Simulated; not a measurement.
**B2PLYP/STO-3G run of CH6Si (methylsilane)**

Aim: the energy change on altering one bond length of CH6Si (methylsilane) at B2PLYP/STO-3G, from 2 runs. 

Program for the calculation: unnamed code.

47 further runs of the same task are left out: 1 that didn't finish, 46 set aside as unsound or not needed.

**What is known from experiment.**

Methylsilane is a symmetric rotor whose threefold axis runs along the C–Si bond. A compilation of rotational spectroscopy gives the rotational constant B, perpendicular to that axis, as 10968.96 MHz [5]. The compiled C–Si bond length is 1.867 Å [4], and the compiled electric dipole moment of the gas-phase molecule is 0.735 D [1].

The gas-phase heat of formation from the elements is listed as −8.0 kcal/mol, a compiled experimental value [3]. For breaking one Si–H bond to give CH₃SiH₂ and H, a reference work lists an enthalpy of 374.9 kJ/mol at 298 K [6]; this is an older value, and later work puts it higher. Zero-point energy, only partly offset by thermal terms, places this enthalpy roughly 20 kJ/mol below the static bond energy.

Fragmentation on ionization was studied in the gas phase by electron impact with the retarding potential difference method. The compiled appearance energies are 11.45 ± 0.05 eV for CH₄Si⁺, formed with loss of H₂, 11.80 ± 0.05 eV for CH₅Si⁺, formed with loss of H, and 14.05 ± 0.05 eV for CH₃Si⁺, formed with loss of H₂ and H [2]. Among these three channels, loss of H₂ thus opens first, 0.35 eV below loss of a hydrogen atom. These energies are onsets of ion formation, not adiabatic reaction energies.

Sources

[1] a printed reference work, on gas-phase electric dipole moments of small molecules
[2] a printed reference work, on ionization and appearance potentials of silicon compounds
[3] a printed reference work, on calculated and experimental heats of formation of molecules
[4] a printed reference work, on pi bonding and geometry of small molecules
[5] a printed reference work, on rotational energy levels of symmetric rotor molecules
[6] a printed reference work, on bond dissociation energies of polyatomic molecules

The runs below aren't set against these values.

## 1. The system as given

CH6Si has 8 atoms, charge 0, and is taken as a singlet. SMILES: `C[SiH3]`. The shape is that of a PBE0-D4/def2-TZVP optimisation.

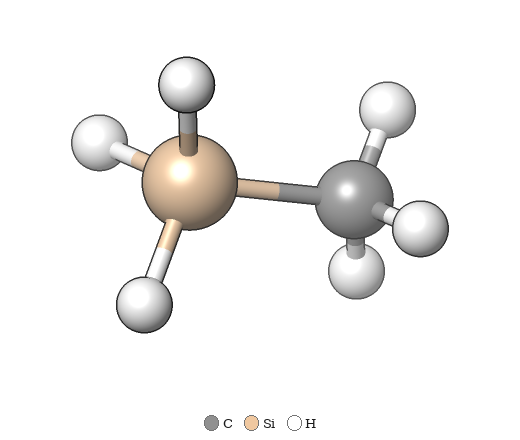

Viewed from a chosen angle; carbon grey, silicon light orange, hydrogen white.

## 2. The energy at B2PLYP/STO-3G

Contents of run.yaml:

```yaml
crystal:
  periodic: [false, false, false]
  atoms:
    - {symbol: C, position_ang: [-0.181500, 0.239740, -0.940300]}
    - {symbol: Si, position_ang: [0.162420, -0.214550, 0.841500]}
    - {symbol: H, position_ang: [-1.240470, 0.112510, -1.175580]}
    - {symbol: H, position_ang: [0.395470, -0.391420, -1.619800]}
    - {symbol: H, position_ang: [0.086600, 1.280720, -1.133860]}
    - {symbol: H, position_ang: [-0.624960, 0.646220, 1.765390]}
    - {symbol: H, position_ang: [1.605560, -0.040010, 1.159870]}
    - {symbol: H, position_ang: [-0.203110, -1.633210, 1.102780]}
basis:
  gaussian:
    orbitals: STO-3G
hamiltonian:
  xc: {name: B2PLYP}
total_charge: 0
accuracy: high
correlation:
  frozen_orbitals: {C: 1, H: 0, Si: 5}
```

On the command line:

```console
$ dft run run.yaml --threads 1 --pin off --max-ram 3480MiB --events-out events.jsonl --progress --plain --runs-dir runs
```

What it wrote:

```text
Warning: RAYON_NUM_THREADS=1 ignored (pool sized by the plan → 1); use --threads N
Functional definition: B2PLYP
  name "B2PLYP"
  parameter a = 0.53
  parameter c = 0.27
  exchange = (1 - a)*b88_x + a*exact_x
  correlation = (1 - c)*lyp_c + c*(mp2_os + mp2_ss)
361 factors; integrals over basis functions are off by at most 5.4e-9 eV
mean field evaluation 1: about -8900.8510 eV, gradient 1.0e1 eV
mean field evaluation 2: about -8900.8313 eV, gradient 1.0e1 eV
mean field evaluation 4: about -8901.2121 eV, gradient 4.1e-1 eV
mean field evaluation 8: about -8901.2122 eV, gradient 6.3e-4 eV
mean field -8901.21224816 eV, -327.1135166616 hartree, gradient 3.6e-8 eV, S^2 0.000000; 0 other end points of the search recorded, 0 dependent functions left out
6 core orbitals not correlated: weight in the atoms' cores, before any rotation towards them, 1.000 or more for the frozen orbitals, at most 0.000 for the correlated occupied ones
reference -8901.21226728 eV, -327.1135173641 hartree; 7, 7 occupied and 7, 7 virtual orbitals, 361 factors
second order -3.30124960 eV of doubles, -0.00000000 eV of singles
Total energy: -8902.10360467 eV, -327.1462734091 hartree
```

Wall time 1.4 s (1 thread of Arm Neoverse V2, shared host); peak memory 0.11 GiB.

## 3. The distorted shape, same level

Contents of job.yaml:

```yaml
crystal:
  periodic: [false, false, false]
  atoms:
    - symbol: C
      position_ang: [-0.248526, -0.020508, -0.891909]
    - symbol: Si
      position_ang: [0.095394, -0.474798, 0.889891]
    - symbol: H
      position_ang: [-1.307496, -0.147738, -1.127189]
    - symbol: H
      position_ang: [0.328444, -0.651668, -1.571409]
    - symbol: H
      position_ang: [0.086600, 1.280720, -1.133860]
    - symbol: H
      position_ang: [-0.691986, 0.385972, 1.813781]
    - symbol: H
      position_ang: [1.538534, -0.300258, 1.208261]
    - symbol: H
      position_ang: [-0.270136, -1.893458, 1.151171]
basis:
  gaussian: {orbitals: STO-3G}
hamiltonian: {xc: {name: B2PLYP}}
correlation: {frozen_orbitals: {C: 1, H: 0, Si: 5}}
accuracy: high
```

On the command line:

```console
$ dft run job.yaml --threads 1 --pin off --max-ram 3480MiB --events-out events.jsonl --progress --plain --runs-dir runs
```

What it wrote (excerpt; [...] marks lines left out):

```text
Warning: RAYON_NUM_THREADS=1 ignored (pool sized by the plan → 1); use --threads N
[... 6 set-up lines as earlier in the session ...]
361 factors; integrals over basis functions are off by at most 1.0e-8 eV
mean field evaluation 1: about -8899.7729 eV, gradient 1.0e1 eV
mean field evaluation 2: about -8899.7415 eV, gradient 9.9e0 eV
mean field evaluation 4: about -8900.1334 eV, gradient 3.1e-1 eV
mean field evaluation 8: about -8900.1335 eV, gradient 4.8e-4 eV
mean field -8900.13346268 eV, -327.0738720262 hartree, gradient 3.8e-8 eV, S^2 0.000000; 0 other end points of the search recorded, 0 dependent functions left out
6 core orbitals not correlated: weight in the atoms' cores, before any rotation towards them, 1.000 or more for the frozen orbitals, at most 0.000 for the correlated occupied ones
reference -8900.13348178 eV, -327.0738727283 hartree; 7, 7 occupied and 7, 7 virtual orbitals, 361 factors
second order -3.65406370 eV of doubles, -0.00000000 eV of singles
Total energy: -8901.12007898 eV, -327.1101295067 hartree
```

Wall time 1.5 s (1 thread of Arm Neoverse V2, shared host); peak memory 0.11 GiB.

## 4. What came out

Level: B2PLYP/STO-3G, 6 core orbitals frozen.

| quantity | value |
| --- | --- |
| first shape: total energy | -327.14627 Eh |
| distorted shape: total energy | -327.11013 Eh |
| energy change with the C1–H5 bond stretched from 1.092 to 1.365 Å | 0.984 eV |

In words: With the C1–H5 bond stretched from 1.092 to 1.365 Å the energy rises by 0.98 eV (22.7 kcal/mol). The first shape isn't relaxed at this level, so the change isn't measured from a minimum. The minimal basis adds a large error of its own.
